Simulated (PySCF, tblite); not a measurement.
# C2H7N: changes of charge, electronic excitations, EPR parameters

Wanted: changes of charge, electronic excitations, EPR parameters for C2H7N (`CNC`).

Programs: tblite 0.8.0 and PySCF 2.14.0, with routines of our own; each step states its level. All values are computed. Atoms count from 0.

**Experimental background.**

Dimethylamine, (CH₃)₂NH: gas-phase measurements

Q: What are the shape and polarity of the free molecule?
A: A reference work gives a C–N bond length of 1.455 Å and a C–N–C angle of 111.5° [4]. The compiled total dipole moment is 1.03 D [3].

Q: How high is the barrier to inversion at nitrogen?
A: Microwave spectroscopy gives 4.4 ± 1.1 kcal/mol [2]. The uncertainty is a quarter of the barrier, so the value tests a calculation only coarsely.

Q: What are the thermochemical values of the gas?
A: At 298.15 K the compiled enthalpy of formation from the elements is −4.41 kcal/mol, and the standard entropy is 65.24 cal/(mol K) [1].

Q: How strongly are the N–H hydrogen and an added proton bound?
A: The compiled N–H bond dissociation enthalpy is 382.8 ± 8.4 kJ/mol at 298 K [6]. This is an older value, and later work puts it about 13 kJ/mol higher. The compiled proton affinity, for protonation at nitrogen, is 922.6 kJ/mol [7]; it rests on an older scale, and the modern evaluated value is about 7 kJ/mol higher. Zero-point energy lowers both quantities relative to purely electronic energy differences, by roughly 30 to 40 kJ/mol.

Q: What is known of the dimer?
A: In photoionization of neutral clusters, the protonated monomer appears from the dimer at 8.1 eV [5]. This is an ion-yield threshold, not the ionization energy of the single molecule.

Sources

[1] a printed reference work, on physical properties and handling of methylamines
[2] a printed reference work, on pyramidal nitrogen inversion barriers and tunneling splittings
[3] a printed reference work, on electric dipole moments of carbon-containing molecules
[4] a printed reference work, on structures of covalent nitrogen compounds and metal amides
[5] a printed reference work, on photoionization of ammonia and alkylamine clusters
[6] a printed reference work, on bond dissociation energies of polyatomic molecules
[7] a printed reference work, on basicity and complexation of saturated heterocycles

The runs below aren't set against these values.

## 1. The starting structure

10 atoms, charge 0, multiplicity 1; geometry from: start built from the parent or by distance geometry.

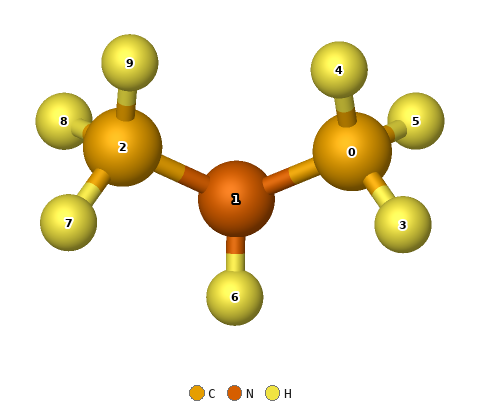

The starting geometry (carbon amber, nitrogen orange, hydrogen yellow).

## 2. Geometry optimisation with GFN2-xTB

The job: settings as JSON, then the geometry in Å.

```
{"job": {"kind": "relax", "xc": "GFN2-xTB", "basis": "xTB"}, "charge": 0, "multiplicity": 1}
C      1.204800     0.205800     0.111400
N      0.015400    -0.206800    -0.613800
C     -1.206300     0.007200     0.073500
H      1.839600    -0.634800     0.377000
H      1.012900     0.779000     1.042500
H      1.799000     0.844200    -0.570300
H      0.099100    -1.150400    -1.036800
H     -1.666600    -0.963000     0.290700
H     -1.889000     0.483100    -0.688600
H     -1.191100     0.644900     0.969300
```

On the command line:

```bash
OMP_NUM_THREADS=1 python redox_run.py task.json out
```

This one command runs all jobs of the session in turn.

The program printed:

```text
step      E/eV     max force
  0    -292.22544    2.234
  1    -292.32494    0.711
  2    -292.36902    0.542
  3    -292.40308    0.409
  4    -292.41097    0.199
  5    -292.41415    0.161
  6    -292.41730    0.171
  7    -292.41987    0.152
  8    -292.42164    0.125
  9    -292.42275    0.101
 10    -292.42380    0.109
 11    -292.42536    0.146
 12    -292.42798    0.193
 13    -292.43272    0.292
 14    -292.44055    0.405
 15    -292.44870    0.387
 16    -292.45777    0.325
 17    -292.46952    0.277
 18    -292.47762    0.359
 19    -292.49634    0.590
 20    -292.51358    0.721
 21    -292.53672    0.523
 22    -292.55493    0.512
 23    -292.57616    0.400
 24    -292.58580    0.311
 25    -292.60030    0.274
 26    -292.61517    0.282
 27    -292.62435    0.231
 28    -292.62839    0.145
 29    -292.63117    0.132
 30    -292.63311    0.179
 31    -292.63459    0.130
 32    -292.63566    0.088
 33    -292.63622    0.066
 34    -292.63652    0.054
 35    -292.63672    0.045
 36    -292.63687    0.034
 37    -292.63695    0.019
 38    -292.63699    0.017
 39    -292.63702    0.016
 40    -292.63706    0.022
 41    -292.63710    0.018
 42    -292.63713    0.018
 43    -292.63716    0.017
 44    -292.63720    0.017
 45    -292.63724    0.017
 46    -292.63727    0.018
 47    -292.63730    0.017
 48    -292.63735    0.020
 49    -292.63744    0.034
 50    -292.63757    0.040
 51    -292.63770    0.031
 52    -292.63777    0.019
 53    -292.63780    0.017
 54    -292.63783    0.016
 55    -292.63784    0.012
 56    -292.63785    0.005
```

Step by step: (not every step is listed)

```tsv
step	energy from step 0 (eV)	largest force (eV/Å)
0	0.0000	2.2344
1	-0.0995	0.7112
2	-0.1436	0.5415
3	-0.1776	0.4092
4	-0.1855	0.1993
5	-0.1887	0.1608
6	-0.1919	0.1713
7	-0.1944	0.1520
8	-0.1962	0.1249
12	-0.2025	0.1930
16	-0.2323	0.3253
20	-0.2881	0.7208
24	-0.3604	0.3112
28	-0.4030	0.1446
32	-0.4102	0.0882
36	-0.4114	0.0339
40	-0.4116	0.0218
44	-0.4118	0.0166
48	-0.4119	0.0196
51	-0.4123	0.0313
52	-0.4123	0.0192
53	-0.4124	0.0172
54	-0.4124	0.0157
55	-0.4124	0.0122
56	-0.4124	0.0049
```

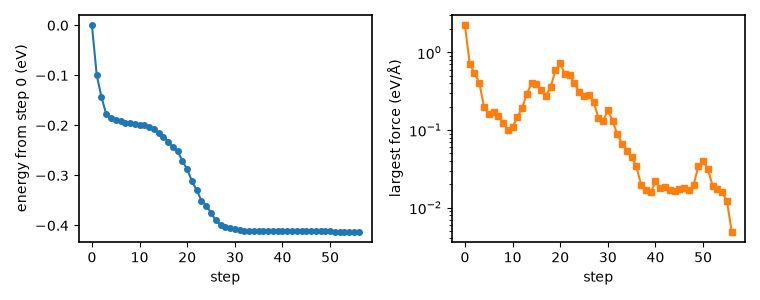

Energy and largest force along the relaxation.

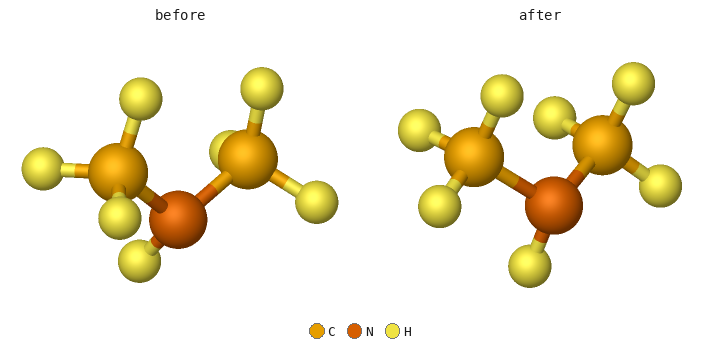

The geometry before (left) and after (right).

Close pairs (by a distance rule), those that changed most:

```tsv
bond	before (Å)	after (Å)	change (Å)
C2–H8	1.128	1.088	-0.040
N1–C2	1.418	1.448	+0.030
N1–H6	1.037	1.016	-0.021
C0–H4	1.110	1.090	-0.020
C0–H5	1.107	1.088	-0.019
C0–H3	1.086	1.102	+0.015
C2–H9	1.100	1.090	-0.009
C2–H7	1.096	1.102	+0.006
```

The end geometry stands in the next job.

## 3. Harmonic vibrations with GFN2-xTB

The job: settings as JSON, then the geometry in Å.

```
{"job": {"kind": "ir", "xc": "GFN2-xTB", "basis": "xTB"}, "charge": 0, "multiplicity": 1}
C      1.193556     0.165281     0.131870
N      0.000822     0.188810    -0.688774
C     -1.205101    -0.055716     0.074349
H      1.331404    -0.779604     0.681096
H      1.130287     0.975331     0.859169
H      2.063935     0.332604    -0.499807
H      0.082344    -0.507218    -1.424794
H     -1.193884    -1.011976     0.620993
H     -2.060164    -0.047551    -0.599045
H     -1.325434     0.749348     0.799888
```

The program printed:

```text
mode    cm-1     km/mol
  1     222.5      0.15
  2     258.1      2.54
  3     395.2      4.82
  4     823.1     96.34
  5     972.4      9.26
  6    1014.4     13.47
  7    1068.3      1.56
  8    1173.0     20.86
  9    1177.0     13.46
 10    1234.7      0.43
 11    1396.1      3.29
 12    1420.6     12.99
 13    1422.2      1.16
 14    1485.8      2.07
 15    1492.3      5.20
 16    1498.0      5.58
 17    1502.9      2.57
 18    2842.2     24.71
 19    2850.9    185.61
 20    3000.0      2.57
 21    3003.5     64.40
 22    3024.0     61.60
 23    3024.8     21.31
 24    3351.3     18.79
ZPE 237.181  H(298)-E 251.257  G(298)-E 170.245 kJ/mol  S 271.71 J/(mol K)
```

The strongest bands and the atoms that carry them (share of the mass-weighted mode):

```tsv
cm⁻¹	km/mol	atoms
823	96.3	H6 66 %, N1 12 %
1173	20.9	N1 18 %, H7 16 %, H3 16 %, C2 10 %
2842	24.7	H3 48 %, H7 44 %
2851	185.6	H7 48 %, H3 45 %
3004	64.4	H9 54 %, H4 39 %
3024	61.6	H8 73 %, H5 19 %
3025	21.3	H5 73 %, H8 20 %
3351	18.8	H6 94 %
```

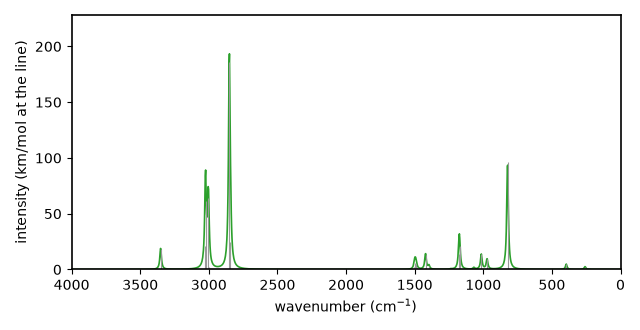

The infrared spectrum from these modes, unscaled. Lines are broadened to a width of 14 cm⁻¹ (Lorentzian).

## 4. Geometry optimisation at PBE0-D3(BJ)/def2-SVP

The job, as its differences from that of step 3:

```diff
@@ -1,2 +1,2 @@
-{"job": {"kind": "ir", "xc": "GFN2-xTB", "basis": "xTB"}, "charge": 0, "multiplicity": 1}
+{"job": {"xc": "PBE0", "basis": "def2-SVP", "d3": "d3bj", "grid": 1, "kind": "geom"}, "charge": 0, "multiplicity": 1}
 C      1.193556     0.165281     0.131870
```

The program printed:

```text
step   0  E = -134.90073165  max force = 0.013294
step   1  E = -134.90168863  max force = 0.002043
step   2  E = -134.90171178  max force = 0.000248
step   3  E = -134.90171414  max force = 0.000183
optimisation converged
```

Run time: 5.2 s. Hardware: 1 thread of Arm Neoverse V2, shared host.

Step by step:

```tsv
step	energy from step 0 (eV)	largest force component (eV/Å)
0	0.0000	0.6836
1	-0.0260	0.1051
2	-0.0267	0.0128
3	-0.0267	0.0094
```

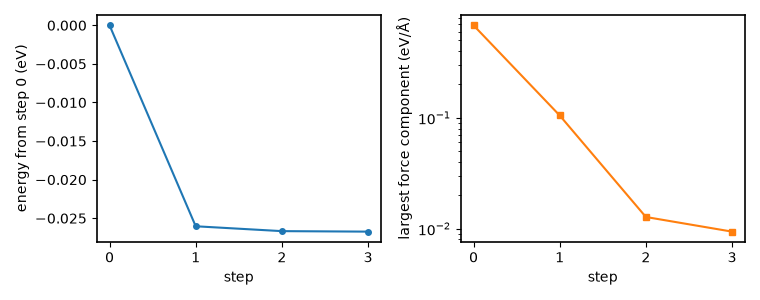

Energy and force, step by step.

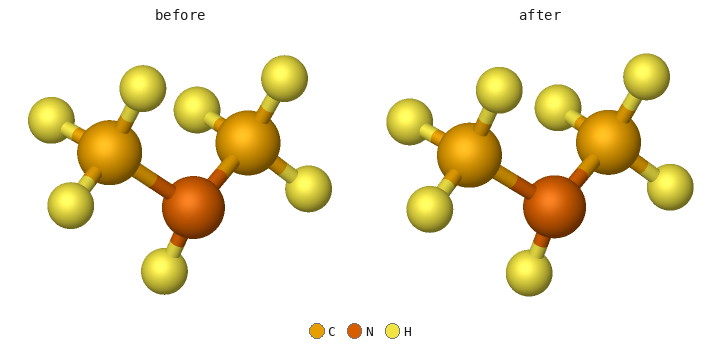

Before and after, at one scale.

Close pairs (by a distance rule), those that changed most:

```tsv
bond	before (Å)	after (Å)	change (Å)
C2–H9	1.090	1.103	+0.013
C0–H4	1.090	1.103	+0.013
C2–H7	1.102	1.114	+0.012
C0–H5	1.088	1.101	+0.012
C0–H3	1.102	1.114	+0.012
C2–H8	1.088	1.101	+0.012
N1–C2	1.448	1.439	-0.008
C0–N1	1.448	1.440	-0.008
```

The end geometry stands in the next job.

```tsv
at the end point	value
point group (found at 0.08 Å tolerance)	Cs
rotational constants (GHz, main isotopes)	35.175, 9.355, 8.282
dipole moment (D)	0.91
```

## 5. Harmonic vibrations (C₂H₇N): PBE0-D3(BJ)/def2-SVP

The job: settings as JSON, then the geometry in Å.

```
{"job": {"xc": "PBE0", "basis": "def2-SVP", "d3": "d3bj", "grid": 2, "kind": "hessian"}, "charge": 0, "multiplicity": 1}
C      1.199053     0.151691     0.106741
N     -0.009041     0.193407    -0.675220
C     -1.205032    -0.051816     0.087351
H      1.355918    -0.796235     0.670135
H      1.192052     0.966914     0.849943
H      2.076434     0.310256    -0.538579
H      0.052649    -0.461287    -1.450103
H     -1.207177    -1.010907     0.653672
H     -2.084838    -0.048642    -0.573992
H     -1.351556     0.755066     0.825170
```

The program printed:

```text
coarse grid: 7576 points
cycle   1  E = -134.8645086384  dE =  6.419e-02  |g| = 2.873e-01  |ddm| = 2.845e+00
cycle   2  E = -134.8604737291  dE =  4.035e-03  |g| = 3.286e-01  |ddm| = 6.873e-01
cycle   3  E = -134.8865476617  dE = -2.607e-02  |g| = 3.581e-02  |ddm| = 3.692e-01
cycle   4  E = -134.8867707278  dE = -2.231e-04  |g| = 1.368e-02  |ddm| = 3.587e-02
cycle   5  E = -134.8868098795  dE = -3.915e-05  |g| = 3.304e-03  |ddm| = 1.235e-02
cycle   6  E = -134.8868123358  dE = -2.456e-06  |g| = 3.019e-04  |ddm| = 3.155e-03
final grid: 71016 points
cycle   7  E = -134.9017134281  dE = -1.286e-05  |g| = 6.328e-03  |ddm| = 1.493e-02
cycle   8  E = -134.9017103214  dE =  3.107e-06  |g| = 7.291e-03  |ddm| = 1.345e-02
cycle   9  E = -134.9017238203  dE = -1.350e-05  |g| = 4.892e-04  |ddm| = 7.374e-03
cycle  10  E = -134.9017238687  dE = -4.845e-08  |g| = 1.133e-04  |ddm| = 4.420e-04
cycle  11  E = -134.9017238713  dE = -2.616e-09  |g| = 1.379e-05  |ddm| = 9.324e-05
cycle  12  E = -134.9017238714  dE = -4.292e-11  |g| = 2.226e-06  |ddm| = 1.799e-05
converged SCF energy = -134.9017238714

mode    cm-1
  1     241.3
  2     267.6
  3     382.0
  4     760.9
  5     982.4
  6    1034.0
  7    1105.3
  8    1183.1
  9    1237.0
 10    1262.7
 11    1424.9
 12    1448.5
 13    1452.1
 14    1465.5
 15    1474.5
 16    1495.6
 17    1510.2
 18    2942.7
 19    2949.1
 20    3077.9
 21    3080.1
 22    3141.4
 23    3141.6
 24    3584.3
ZPE 243.108  H(298)-E 257.120  G(298)-E 176.281 kJ/mol  S 271.13 J/(mol K)
```

Run time: 50 s. Hardware: 1 thread of Arm Neoverse V2, shared host; peak memory 1.2 GiB.

Zero-point energy 243.11 kJ/mol (xTB gave 237.18).

## 6. Single point (C₂H₇N): wB97X-D3(BJ)/ma-def2-TZVP

Geometry: PBE0-D3(BJ)/def2-SVP.

The job, as its differences from that of step 5:

```diff
@@ -1,2 +1,2 @@
-{"job": {"xc": "PBE0", "basis": "def2-SVP", "d3": "d3bj", "grid": 2, "kind": "hessian"}, "charge": 0, "multiplicity": 1}
+{"job": {"kind": "sp", "xc": "wB97X", "basis": "ma-def2-TZVP", "d3": "d3bj", "grid": 2}, "charge": 0, "multiplicity": 1}
 C      1.199053     0.151691     0.106741
```

The program printed:

```text
coarse grid: 7576 points
cycle   1  E = -135.2792565306  dE =  1.641e-01  |g| = 2.376e-01  |ddm| = 1.940e+00
cycle   2  E = -135.2886853420  dE = -9.429e-03  |g| = 1.622e-01  |ddm| = 3.333e-01
cycle   3  E = -135.2934466139  dE = -4.761e-03  |g| = 3.847e-02  |ddm| = 1.315e-01
cycle   4  E = -135.2937699994  dE = -3.234e-04  |g| = 6.643e-03  |ddm| = 3.208e-02
cycle   5  E = -135.2937867998  dE = -1.680e-05  |g| = 1.325e-03  |ddm| = 1.098e-02
cycle   6  E = -135.2937881807  dE = -1.381e-06  |g| = 3.833e-04  |ddm| = 4.097e-03
final grid: 71016 points
cycle   7  E = -135.2824278369  dE = -2.888e-05  |g| = 2.352e-03  |ddm| = 2.130e-02
cycle   8  E = -135.2824287173  dE = -8.804e-07  |g| = 1.476e-03  |ddm| = 2.822e-03
cycle   9  E = -135.2824292037  dE = -4.864e-07  |g| = 1.742e-04  |ddm| = 9.260e-04
cycle  10  E = -135.2824292177  dE = -1.398e-08  |g| = 6.973e-05  |ddm| = 3.587e-04
cycle  11  E = -135.2824292191  dE = -1.473e-09  |g| = 2.628e-05  |ddm| = 9.534e-05
converged SCF energy = -135.2824292191
```

Wall time 4.9 s (1 thread of Arm Neoverse V2, shared host); peak memory 0.56 GiB.

The fields below are evaluated on a grid from the run's orbitals.

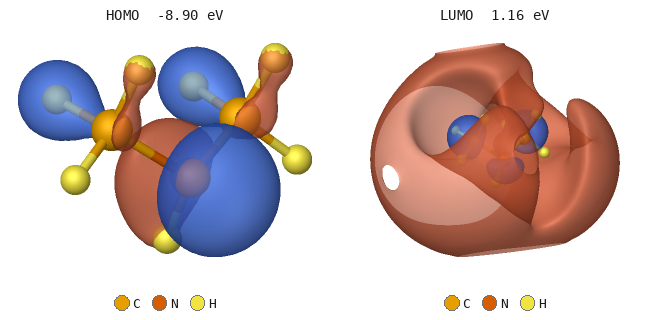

Frontier orbitals at wB97X/ma-def2-TZVP; each surface holds 70 % of the orbital's density, blue and red mark the sign. The LUMO is diffuse and is cut off by the edge of the grid.

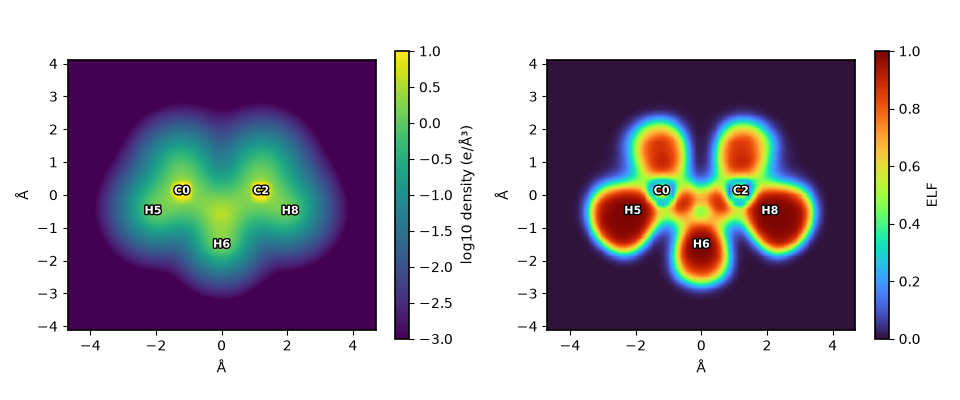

Density (left) and ELF (right) in a plane through or near 5 of the atoms.

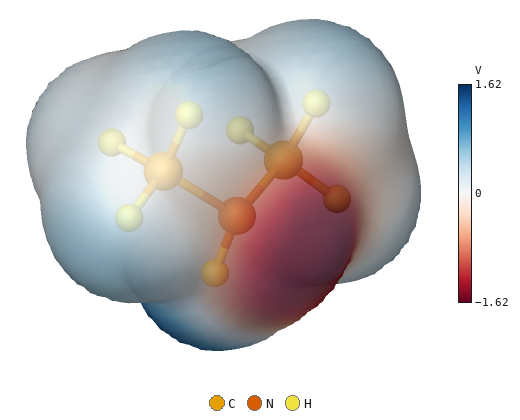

The potential that a unit positive charge feels on the 0.002 e/bohr³ surface, from -1.62 V near N1 to 1.36 V near H6.

[end of part 1 of 3]
